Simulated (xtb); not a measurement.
**AlCl3 (aluminium trichloride (monomer)): GFN1-xTB**

Aim: the vertical ionisation energy of AlCl3 (aluminium trichloride (monomer)) at GFN1-xTB, from 2 runs. 

The calculation is run with xtb 6.7.1 later snapshot.

7 further runs of the same task are left out: 7 set aside as unsound or not needed.

**Experimental background.**

The AlCl₃ monomer is a planar molecule of D₃h symmetry, in which three equivalent polar Al–Cl bonds surround an aluminium atom that is short of an electron pair and therefore readily forms the chlorine-bridged dimer Al₂Cl₆.

For the length of these bonds, one reference work gives 2.063 Å from gas electron diffraction [5] and another gives 206.8 pm (2.068 Å) [4], a difference of 0.005 Å. The electron-diffraction distance is averaged over thermal vibration and so exceeds the equilibrium distance of a static calculation, by roughly 0.01 Å.

The valence orbitals appear in the gas-phase photoelectron spectrum, for which a reference work lists six bands. The first four, at 12.01, 12.47, 12.73 and 13.33 eV, are assigned to chlorine π orbitals, and the last two, at 14.04 and 15.97 eV, to σ-bonding orbitals [3]. This count matches the symmetry: in D₃h the six chlorine π orbitals form four levels, two of them doubly degenerate, and the three σ-bonding orbitals form two levels, one of them doubly degenerate. The π bands span 1.32 eV, and the two σ bands lie 1.93 eV apart.

The enthalpy of formation of the gaseous monomer from the elements is given in compilations as −584.50 kJ/mol [1] and −583.2 kJ/mol [2], which differ by 1.3 kJ/mol. Both refer to one mole of AlCl₃ units as separate molecules, so the energy released on dimerisation is not included.

Sources

[1] a printed reference work, on thermochemical data of aluminium and boron compounds
[2] a printed reference work, on standard thermodynamic data of inorganic compounds
[3] a printed reference work, on photoelectron spectra of gaseous metal halides and oxides
[4] a printed reference work, on bond lengths and angles of period 3 molecules
[5] a printed reference work, on gas-phase structures of small inorganic molecules

The runs below aren't set against these values.

### Step 1. The structure to begin with

AlCl3: 4 atoms, total charge 0, spin state singlet. SMILES: `[Cl][Al]([Cl])[Cl]`. Geometry: a GFN2-xTB relaxation, a rough one for these elements and not checked as a minimum.

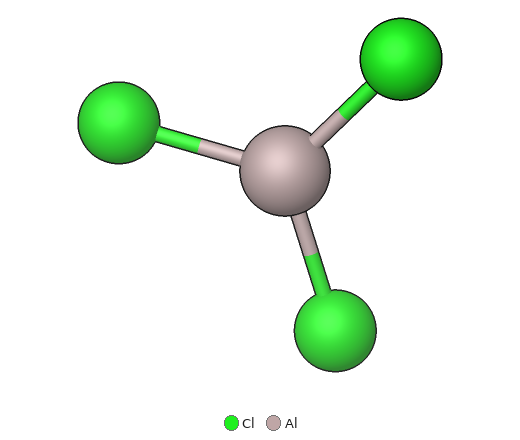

Viewed from a chosen angle; chlorine green, aluminium light grey.

### Step 2. Energy and gradient at GFN1-xTB

.CHRG

```
0
```

.UHF

```
0
```

coord

```
$coord angs
    -1.1194200    -0.1064500     1.6901300  Cl
     0.0008700     0.0000100     0.0001100  Al
     1.6903500    -1.1114400    -0.1707200  Cl
    -0.5718000     1.2178900    -1.5195200  Cl
$end
```

On the command line:

```
$ xtb coord --gfn 1 --grad | tee out.txt
```

Output, cut to the lines that bear on the results:

```text
* xtb version 6.7.1
[...]
          :  # basis functions                  40          :
[...]
          :  # electrons                        24          :
[...]
          :  Hamiltonian                  GFN1-xTB          :
[...]
          :  net charge                          0          :
          :  unpaired electrons                  0          :
[...]
   *** convergence criteria satisfied after 7 iterations ***
[...]
         ::                     SUMMARY                     ::
         :::::::::::::::::::::::::::::::::::::::::::::::::::::
         :: total energy             -14.272871822202 Eh    ::
         :: gradient norm              0.020251688679 Eh/a0 ::
         :: HOMO-LUMO gap              5.651971818315 eV    ::
         ::.................................................::
         :: SCC energy               -14.311626582192 Eh    ::
         :: -> electrostatic           0.005224828809 Eh    ::
         :: repulsion energy           0.040582838255 Eh    ::
         :: dispersion energy         -0.001828078265 Eh    ::
         :: halogen bond corr.         0.000000000000 Eh    ::
         :: add. restraining           0.000000000000 Eh    ::
         :: total charge               0.000000000000 e     ::
         :::::::::::::::::::::::::::::::::::::::::::::::::::::
[...]
        12        2.0000           -0.4813665             -13.0987 (HOMO)
        13                         -0.2736604              -7.4467 (LUMO)
[...]
     #   Z sym  total        # sym  WBO       # sym  WBO       # sym  WBO
 ---------------------------------------------------------------------------
     1  17      1.452 --     2      1.315
     2  13      3.945 --     3      1.315     4      1.315     1      1.315
     3  17      1.453 --     2      1.315
     4  17      1.453 --     2      1.315
 ---------------------------------------------------------------------------
[...]
          | TOTAL ENERGY              -14.272871822202 Eh   |
          | GRADIENT NORM               0.020251688679 Eh/α |
          | HOMO-LUMO GAP               5.651971818315 eV   |
           -------------------------------------------------
[...]
```

Standard error:

```text
normal termination of xtb
```

Run time: 0.017 s. Hardware: 1 thread of Arm Neoverse V2, shared host.

### Step 3. The doublet cation, same level

mol.xyz

```xyz
4
start
Cl    -1.119420    -0.106450     1.690130
Al     0.000870     0.000010     0.000110
Cl     1.690350    -1.111440    -0.170720
Cl    -0.571800     1.217890    -1.519520
```

On the command line:

```
$ xtb mol.xyz --chrg 1 -u 1 --gfn1 --grad --parallel 1 > xtb.out 2> xtb.err
```

Output, cut to the lines that bear on the results:

```text
* xtb version 6.7.1
[...]
          :  # basis functions                  40          :
[...]
          :  # electrons                        23          :
[...]
          :  Hamiltonian                  GFN1-xTB          :
[...]
          :  net charge                          1          :
          :  unpaired electrons                  1          :
[...]
   *** convergence criteria satisfied after 12 iterations ***
[...]
         ::                     SUMMARY                     ::
         :::::::::::::::::::::::::::::::::::::::::::::::::::::
         :: total energy             -13.701120786947 Eh    ::
         :: gradient norm              0.022813125943 Eh/a0 ::
         :: HOMO-LUMO gap              5.571403638647 eV    ::
         ::.................................................::
         :: SCC energy               -13.739875546937 Eh    ::
         :: -> electrostatic           0.110373327283 Eh    ::
         :: repulsion energy           0.040582838255 Eh    ::
         :: dispersion energy         -0.001828078265 Eh    ::
         :: halogen bond corr.         0.000000000000 Eh    ::
         :: add. restraining           0.000000000000 Eh    ::
         :: total charge               1.000000000026 e     ::
         :::::::::::::::::::::::::::::::::::::::::::::::::::::
[...]
        12        1.2603           -0.6665339             -18.1373 (HOMO)
        13                         -0.4617886             -12.5659 (LUMO)
[...]
     #   Z sym  total        # sym  WBO       # sym  WBO       # sym  WBO
 ---------------------------------------------------------------------------
     1  17      1.544 --     2      1.291     4      0.127     3      0.126
     2  13      3.875 --     3      1.292     4      1.292     1      1.291
     3  17      1.545 --     2      1.292     1      0.126     4      0.126
     4  17      1.545 --     2      1.292     1      0.127     3      0.126
 ---------------------------------------------------------------------------
[...]
          | TOTAL ENERGY              -13.701120786947 Eh   |
          | GRADIENT NORM               0.022813125943 Eh/α |
          | HOMO-LUMO GAP               5.571403638647 eV   |
           -------------------------------------------------
[...]
```

Standard error:

```text
normal termination of xtb
```

Wall time 0.017 s (1 thread of Arm Neoverse V2, shared host).

### Step 4. Summary of results

Level: GFN1-xTB.

| quantity | value |
| --- | --- |
| singlet AlCl3: total energy | -14.27287 Eh |
| singlet AlCl3: dipole moment | 0.01 D |
| singlet AlCl3: HOMO energy | -13.10 eV |
| singlet AlCl3: LUMO energy | -7.45 eV |
| singlet AlCl3: HOMO–LUMO gap | 5.65 eV |
| singlet AlCl3: dispersion energy | -4.80 kJ/mol |
| singlet AlCl3: largest force on an atom | 0.608 eV/Å |
| doublet cation: total energy | -13.70112 Eh |
| doublet cation: HOMO energy (partly filled) | -18.14 eV |
| doublet cation: LUMO energy | -12.57 eV |
| doublet cation: dispersion energy | -4.80 kJ/mol |
| doublet cation: largest force on an atom | 0.684 eV/Å |
| vertical ionisation energy (to the doublet cation) | 15.558 eV |

Removing an electron at fixed nuclei costs 15.56 eV (1501 kJ/mol). The largest force (singlet AlCl3) is 0.61 eV/Å: the shape isn't a stationary point for this species at this level. No empirical shift is applied, and without it xTB methods put this difference several eV too high. Mulliken charges (doublet cation) run from +0.19 on Cl3 to +0.42 on Al2.
